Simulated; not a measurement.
# A workflow on AsF3 (SMILES F[As](F)F)

Wanted: a series of 24 runs (HF/STO-3G, UHF/STO-3G, HF/3-21G, UHF/3-21G, HF/6-31G*, UHF/6-31G*, B3LYP/6-31G*, UB3LYP/6-31G*, and more) of AsF3. 

Program for the calculation: unnamed code.

**What is known from experiment.**

Arsenic trifluoride is a pyramidal molecule of C₃ᵥ symmetry. The values below are for the gas and are taken from reference works.

The As–F bond length is given as 1.706 Å [8], as 1.710 Å from electron diffraction and microwave work [7], and, in an older value, as 1.712 ± 0.005 Å [9]. The F–As–F angle is given as 95.8° [5], 95.9°, again from electron diffraction and microwave work [7], and 96.2° [6]. These values span 0.006 Å and 0.4°. A rotational constant of 0.1961011 cm⁻¹ is listed [10]; its size matches B, for rotation about an axis perpendicular to the threefold axis. Arsenic and fluorine each have a single stable isotope, so it refers to one isotopologue.

The vibrational frequencies are 738.5 cm⁻¹ for the symmetric stretch ν₁ (A₁), 336.8 cm⁻¹ for the symmetric bend ν₂ (A₁), 698.8 cm⁻¹ for the degenerate stretch ν₃ (E) and 262.0 cm⁻¹ for the degenerate bend ν₄ (E) [4]. Anharmonicity places observed stretching fundamentals below the harmonic frequencies, here by roughly 1%, which is far more than the last quoted digit.

The electric dipole moment is 2.59 ± 0.05 D [3]. In the ultraviolet photoelectron spectrum the first band, assigned to ionisation from an a₁ orbital, has a vertical energy of 13.00 eV [11].

The enthalpy of formation of the gas from the elements is −187.80 kcal/mol at 298 K and −186.82 kcal/mol at 0 K [2]. An older compilation gives −218.3 kcal/mol at 25 °C [1]; this is about 30 kcal/mol more negative than the usual value, near −188 kcal/mol, and is doubtful. Zero-point energy is greater in the molecule than in the elements from which it forms, so a static reaction energy should be more negative than the 0 K enthalpy, by roughly 2 kcal/mol.

Sources

[1] a printed reference work, on standard heats of formation of inorganic compounds
[2] a printed reference work, on standard thermochemical data for arsenic and barium compounds
[3] a printed reference work, on gas-phase electric dipole moments of inorganic molecules
[4] a printed reference work, on vibrational frequencies of pyramidal inorganic molecules and ions
[5] a printed reference work, on bond angles and electron pair repulsion in molecules
[6] a printed reference work, on shapes of AB3 molecules and bond angles
[7] a printed reference work, on gas-phase structures of small inorganic molecules
[8] a printed reference work, on bond lengths and angles of gas-phase molecules
[9] a printed reference work, on bonding and structure of organoarsenic and organoantimony compounds
[10] a printed reference work, on rotational constants and geometries of four-atomic molecules
[11] a printed reference work, on ultraviolet photoelectron ionization energies of small molecules

This is context; the session makes no direct comparison.

## 1. The molecule

The species is AsF3 (4 atoms), meant as a singlet with charge 0. As SMILES, `F[As](F)F`. The coordinates come from a PBE0-D4/def2-TZVP relaxation. The run starts from this shape.

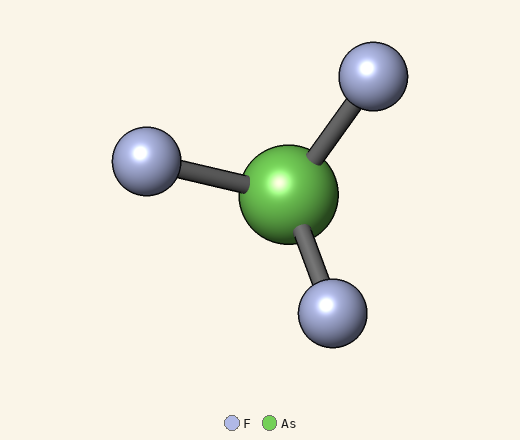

The structure, seen from a chosen angle (fluorine light blue, arsenic green).

## 2. A geometry optimisation at HF/STO-3G (run 1)

job.yaml reads:

```yaml
crystal:
  periodic: [false, false, false]
  atoms:
    - {symbol: F, position_ang: [-0.445870, 0.395590, 1.362650]}
    - {symbol: As, position_ang: [-0.461950, -0.457240, -0.125630]}
    - {symbol: F, position_ang: [1.203970, -0.865930, -0.112740]}
    - {symbol: F, position_ang: [-0.296160, 0.927580, -1.124280]}
basis:
  gaussian: {orbitals: STO-3G}
total_charge: 0
hamiltonian: {xc: hf}
relax: {f_tol: 0.002}
output: {orbitals: {seedname: orbitals}}
```

Launch:

```
$ dft run job.yaml --threads 1 --pin off --max-ram 3480MiB --events-out events.jsonl --progress --plain --runs-dir runs
```

What it wrote:

```text
Warning: RAYON_NUM_THREADS=1 ignored (pool sized by the plan → 1); use --threads N
The last accepted step is kept in runs//last_step.txt (removed where the run ends without a failure and the disk answers)
[... 37 lines left out ...]
Total energy: -68120.72280123 eV, -2503.3903890610 hartree
[... 4 lines left out ...]
Dipole moment:    -0.235664    -0.233259    -0.064085 e Å
```

It took 2.2 s on 1 thread of Arm Neoverse V1, shared host.

Step by step:

```csv
step,energy from the first frame kept (eV),largest force (eV/Å)
1,0.0000,0.8240
2,-0.0425,0.4331
3,-0.0463,0.0114
4,-0.0463,0.0012
```

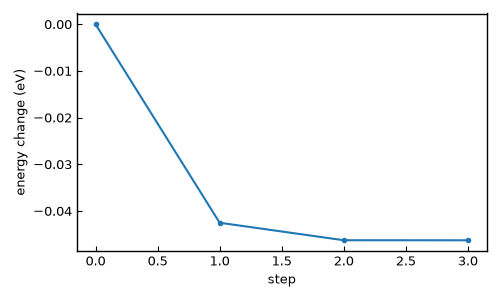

Energy along the run.

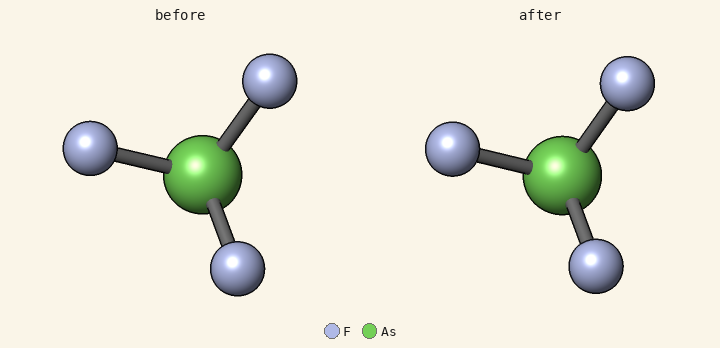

Before and after, at one scale.

After the run. Bond lengths: F1–As2 1.712 Å, As2–F3 1.712 Å, As2–F4 1.712 Å. Angles: F1–As2–F3 92.8°, F1–As2–F4 92.8°, F3–As2–F4 92.8°.

## 3. Vibrational wavenumbers at HF/STO-3G (run 2)

input.yaml reads:

```yaml
crystal:
  periodic: [false, false, false]
  atoms:
    - {symbol: F, position_ang: [-0.420386, 0.398871, 1.330664]}
    - {symbol: As, position_ang: [-0.491232, -0.486216, -0.133582]}
    - {symbol: F, position_ang: [1.186197, -0.829562, -0.106040]}
    - {symbol: F, position_ang: [-0.274589, 0.916906, -1.091042]}
basis:
  gaussian:
    orbitals: STO-3G
hamiltonian:
  xc: hf
phonons:
  temperatures:
    t_min: 298.15
    t_max: 298.15
    t_step: 1
```

Launch:

```
$ dft run input.yaml --threads 1 --pin off --max-ram 3480MiB --events-out events.jsonl --progress --plain --runs-dir runs
```

What it wrote:

```text
Warning: RAYON_NUM_THREADS=1 ignored (pool sized by the plan → 1); use --threads N
[... 86 lines left out ...]
Total energy: -68120.72283554 eV, -2503.3903903219 hartree
[... 4 lines left out ...]
Dipole moment:    -0.235664    -0.233259    -0.064085 e Å
Vibrations: 306.06 306.06 371.89 777.66 777.66 787.37 cm⁻¹, zero-point energy 0.206229 eV
```

It took 6 s on 1 thread of Arm Neoverse V1, shared host.

Runs 3 to 23 aren't shown in full; the table further down has their settings and results.

## 4. Vibrational wavenumbers at HF/cc-pVTZ (run 24)

run.yaml reads:

```yaml
basis:
  gaussian:
    orbitals: cc-pVTZ
crystal:
  periodic: [false, false, false]
  atoms:
    - symbol: F
      position_ang: [-0.433694, 0.387940, 1.331019]
    - symbol: As
      position_ang: [-0.456124, -0.451466, -0.124035]
    - symbol: F
      position_ang: [1.177306, -0.843872, -0.109637]
    - symbol: F
      position_ang: [-0.287497, 0.907399, -1.097347]
hamiltonian:
  xc: hf
phonons:
  temperatures:
    t_min: 298.15
    t_max: 298.15
    t_step: 1
```

Launch:

```
$ dft run run.yaml --threads 1 --pin off --max-ram 3480MiB --events-out events.jsonl --progress --plain --runs-dir runs
```

What it wrote:

```text
Warning: RAYON_NUM_THREADS=1 ignored (pool sized by the plan → 1); use --threads N
[... 14 lines left out ...]
1035 factors; their error is unknown
[... 15 lines left out ...]
1035 factors; their error is unknown
[... 14 lines left out ...]
1035 factors; their error is unknown
[... 10 lines left out ...]
1035 factors; their error is unknown
[... 4 lines left out ...]
1035 factors; their error is unknown
[... 4 lines left out ...]
1035 factors; their error is unknown
[... 4 lines left out ...]
1035 factors; their error is unknown
[... 4 lines left out ...]
1035 factors; their error is unknown
[... 5 lines left out ...]
1035 factors; their error is unknown
[... 8 lines left out ...]
Dipole moment:    -0.359916    -0.356242    -0.097873 e Å
Vibrations: 295.22 295.22 383.98 775.29 775.29 820.36 cm⁻¹, zero-point energy 0.207387 eV
```

It took 35 s on 1 thread of Arm Neoverse V1, shared host; peak memory 0.26 GiB.

## 5. The series

```csv
run,level,task,walk f tol,partner,energy (Eh),dipole moment (D),wall time
1,HF/STO-3G,optimise,0.002,base,-2503.390389,1.62,2.2 s
2,HF/STO-3G,frequencies,–,base,-2503.390390,1.62,6 s
3,UHF/STO-3G,energy,–,cation,-2503.094153,–,0.68 s
4,UHF/STO-3G,optimise,–,cation,-2503.104183,–,4.8 s
5,HF/3-21G,optimise,0.002,base,-2520.244281,3.32,2.8 s
6,HF/3-21G,frequencies,–,base,-2520.244281,3.32,5.7 s
7,UHF/3-21G,energy,–,cation,-2519.803451,–,0.87 s
8,UHF/3-21G,optimise,–,cation,-2519.822197,–,4.8 s
9,HF/6-31G* (Cartesian functions),optimise,0.002,base,-2532.287063,2.65,9 s
10,HF/6-31G* (Cartesian functions),frequencies,–,base,-2532.287063,2.65,19 s
11,UHF/6-31G* (Cartesian functions),energy,–,cation,-2531.845684,–,2.5 s
12,UHF/6-31G* (Cartesian functions),optimise,–,cation,-2531.871480,–,13 s
13,B3LYP/6-31G* (Cartesian functions),optimise,0.002,base,-2535.217969,2.33,13 s
14,B3LYP/6-31G* (Cartesian functions),frequencies,–,base,-2535.217969,2.33,30 s
15,UB3LYP/6-31G* (Cartesian functions),energy,–,cation,-2534.764594,–,4.8 s
16,UB3LYP/6-31G* (Cartesian functions),optimise,–,cation,-2534.779131,–,26 s
17,PBE/def2-SVP,optimise,0.002,base,-2534.352419,2.32,7.5 s
18,PBE/def2-SVP,frequencies,–,base,-2534.352419,2.32,15 s
19,UPBE/def2-SVP,energy,–,cation,-2533.908045,–,10 s
20,UPBE/def2-SVP,optimise,–,cation,-2533.920482,–,20 s
21,MP2/6-31G* (Cartesian functions),optimise,0.002,base,-2533.073209,2.36,17 s
22,MP2/6-31G* (Cartesian functions),frequencies,–,base,-2533.073209,2.36,40 s
23,HF/cc-pVTZ,optimise,0.002,base,-2532.758234,2.48,16 s
24,HF/cc-pVTZ,frequencies,–,base,-2532.758234,2.48,35 s
```

## 6. Results

| quantity | value |
| --- | --- |
| run 24, HF/cc-pVTZ: total energy | -2532.75823 Eh |
| run 24, HF/cc-pVTZ: dipole moment | 2.48 D |
| run 24, HF/cc-pVTZ: largest force on an atom | 0.000 eV/Å |
| run 24, HF/cc-pVTZ: lowest harmonic wavenumber | 295 cm⁻¹ |
| run 24, HF/cc-pVTZ: highest harmonic wavenumber | 820 cm⁻¹ |
| run 24, HF/cc-pVTZ: zero-point energy | 20.0 kJ/mol |
| vertical ionisation energy (to the doublet cation), HF/STO-3G | 8.061 eV |
| vertical ionisation energy (to the doublet cation), HF/3-21G | 11.996 eV |
| vertical ionisation energy (to the doublet cation), HF/6-31G* | 12.011 eV |
| adiabatic ionisation energy (to the doublet cation, no zero-point term), HF/STO-3G | 7.788 eV |
| adiabatic ionisation energy (to the doublet cation, no zero-point term), HF/3-21G | 11.485 eV |
| adiabatic ionisation energy (to the doublet cation, no zero-point term), HF/6-31G* | 11.309 eV |
| adiabatic ionisation energy (to the doublet cation, no zero-point term), B3LYP/6-31G* | 11.941 eV |
| adiabatic ionisation energy (to the doublet cation, no zero-point term), PBE/def2-SVP | 11.754 eV |

What this shows: At HF/STO-3G: removing an electron at fixed nuclei costs 8.06 eV (778 kJ/mol). In a minimal basis such a difference can be off by several eV, whatever the method. At HF/3-21G: the vertical ionisation energy comes to 12.00 eV (277 kcal/mol). At HF/6-31G*: the vertical ionisation energy comes to 12.01 eV (277 kcal/mol). At HF/STO-3G: the adiabatic ionisation energy (to the doublet cation, no zero-point term) is 7.79 eV (751 kJ/mol). At HF/3-21G: the adiabatic ionisation energy (to the doublet cation, no zero-point term) is 11.49 eV (1108 kJ/mol). Totals of different functionals can't be ranked against each other. In runs 1, 2, 3, 4 the basis is minimal, so the values are rough. Spin contamination of the reference: run 3 ⟨S²⟩ = 0.86. All runs together took 5.1 min, the longest 40 s.
